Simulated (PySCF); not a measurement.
**BHLYP/def2-TZVP (core potential) run of RbF (SMILES [F][Rb])**

What is the vertical ionisation energy of RbF at BHLYP/def2-TZVP (core potential)? The job is set up through a Python script.

The calculation is run with PySCF 2.14.0.

6 further runs of the same task are left out: 6 set aside as unsound or not needed.

**Experimental background.**

Rubidium fluoride, RbF, as a free gas-phase molecule

The free RbF molecule is a strongly ionic diatomic, close to Rb⁺F⁻, with a compiled equilibrium bond length Re of 227.0 pm [1]. As an equilibrium distance, this compares directly with the minimum of a calculated potential curve.

The charge separation shows in the electric dipole moment, given in reference works as 28.53 × 10⁻³⁰ C m [1] and 8.55 D [2], which are the same within rounding.

The stretching frequency is 373.3 cm⁻¹ [1]. The source calls it the fundamental, but it is probably the harmonic constant ωe, which compares directly with the harmonic frequency of a static calculation. The true fundamental would then lie roughly 4 cm⁻¹ lower, because of anharmonicity.

For breaking the bond, the compiled energies differ. One is 485 kJ/mol, given as De for dissociation to neutral atoms [1]; the others are 119.5 kcal/mol [4] and 120 kcal/mol [3], some 15 to 17 kJ/mol higher. The zero-point energy of the molecule, about 2 kJ/mol, cannot explain that gap, since it would make De the higher value, not the lower.

The enthalpy of formation of the gas from the elements is −77.7 kcal/mol at 298.15 K, an old compiled value [5]. Combined with the well-known formation enthalpies of the gaseous atoms, it implies a bond energy closer to the lower of the dissociation energies above.

Sources

[1] a printed reference work, on ionic bonding in gas-phase alkali halide molecules
[2] a printed reference work, on bond lengths and dipole moments of small molecules
[3] a printed reference work, on flame atomization and dissociation of metal compounds
[4] a printed reference work, on bond lengths and energies of heteronuclear diatomics
[5] a printed reference work, on thermodynamic tables of gaseous halides and elements

The runs below aren't set against these values.

**1. Starting point**

RbF: 2 atoms, total charge 0, spin state singlet. SMILES: `[F][Rb]`. Geometry: relaxed at PBE0-D4/def2-TZVP.

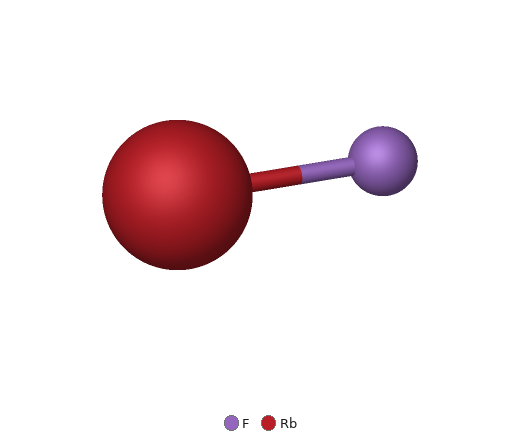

The structure, seen from a chosen angle (fluorine purple, rubidium red).

**2. The energy at BHLYP/def2-TZVP (core potential)**

The input, input.py:

```python
# RbF
from pyscf import gto, dft

molecule = gto.M(
    atom=[
    ('F', (-0.000000, 0.000000, -0.070970)),
    ('Rb', (0.000000, -0.000000, 2.268560)),
],
    basis='def2-tzvp',
    ecp={'Rb': 'def2-svp'},
    spin=0,
    verbose=3,
    max_memory=1860,
)

mf = dft.RKS(molecule, xc='bhandhlyp')
mf.grids.level = 5
mf.conv_tol = 1e-10
mf.kernel()
if not mf.converged:
    mf = mf.newton().run(mf.mo_coeff, mf.mo_occ)

e_final = mf.e_tot
print(f'total energy: {e_final:.8f} hartree')
```

Run with:

```console
OMP_NUM_THREADS=1 python input.py
```

The log of the run:

```text
converged SCF energy = -123.943562187074
total energy: -123.94356219 hartree
```

Run time: 3.3 s. Hardware: 1 thread of Arm Neoverse V2, shared host; peak memory 0.3 GiB.

**3. The doublet cation at the same level**

The input, mol.xyz:

```xyz
2
FRb
F      0.000000     0.000000    -0.070970
Rb     0.000000     0.000000     2.268560
```

The input, calc.py:

```python
from pyscf import gto, dft

mol = gto.M(
    atom='mol.xyz',
    charge=1,
    ecp={'Rb': 'def2-svp'},
    verbose=3,
    max_memory=1860,
    spin=1,
    basis='def2-tzvp',
)

ks = dft.UKS(mol, xc='bhandhlyp')
ks.grids.level = 5
ks.conv_tol = 1e-10
ks.kernel()
if not ks.converged:
    ks = ks.newton().run(ks.mo_coeff, ks.mo_occ)

etot = ks.e_tot
print('Final energy', etot)
```

Run with:

```console
OMP_NUM_THREADS=1 python calc.py
```

The log of the run:

```text
WARN: HOMO -0.670557137129764 >= LUMO -0.670557137129761

converged SCF energy = -123.617815526455  <S^2> = 0.75234589  2S+1 = 2.0023445
Final energy -123.61781552645488
```

Run time: 4.8 s. Hardware: 1 thread of Arm Neoverse V2, shared host; peak memory 0.31 GiB.

**4. Outcome**

Level: BHLYP/def2-TZVP (core potential).

```
                                          quantity          value
                         singlet RbF: total energy  -123.94356 Eh
                        singlet RbF: dipole moment         9.20 D
                          singlet RbF: HOMO energy       -7.87 eV
                          singlet RbF: LUMO energy       -0.88 eV
                        singlet RbF: HOMO–LUMO gap        6.99 eV
                      doublet cation: total energy  -123.61782 Eh
doublet cation: HOMO energy (highest over α and β)      -20.71 eV
 doublet cation: LUMO energy (lowest over α and β)      -10.27 eV
                              doublet cation: ⟨S²⟩          0.752
vertical ionisation energy (to the doublet cation)       8.864 eV
```

**Reading.** Removing an electron at fixed nuclei costs 8.86 eV (204 kcal/mol). −ε(HOMO) before ionisation, 7.87 eV, is 0.99 eV below this ionisation energy.
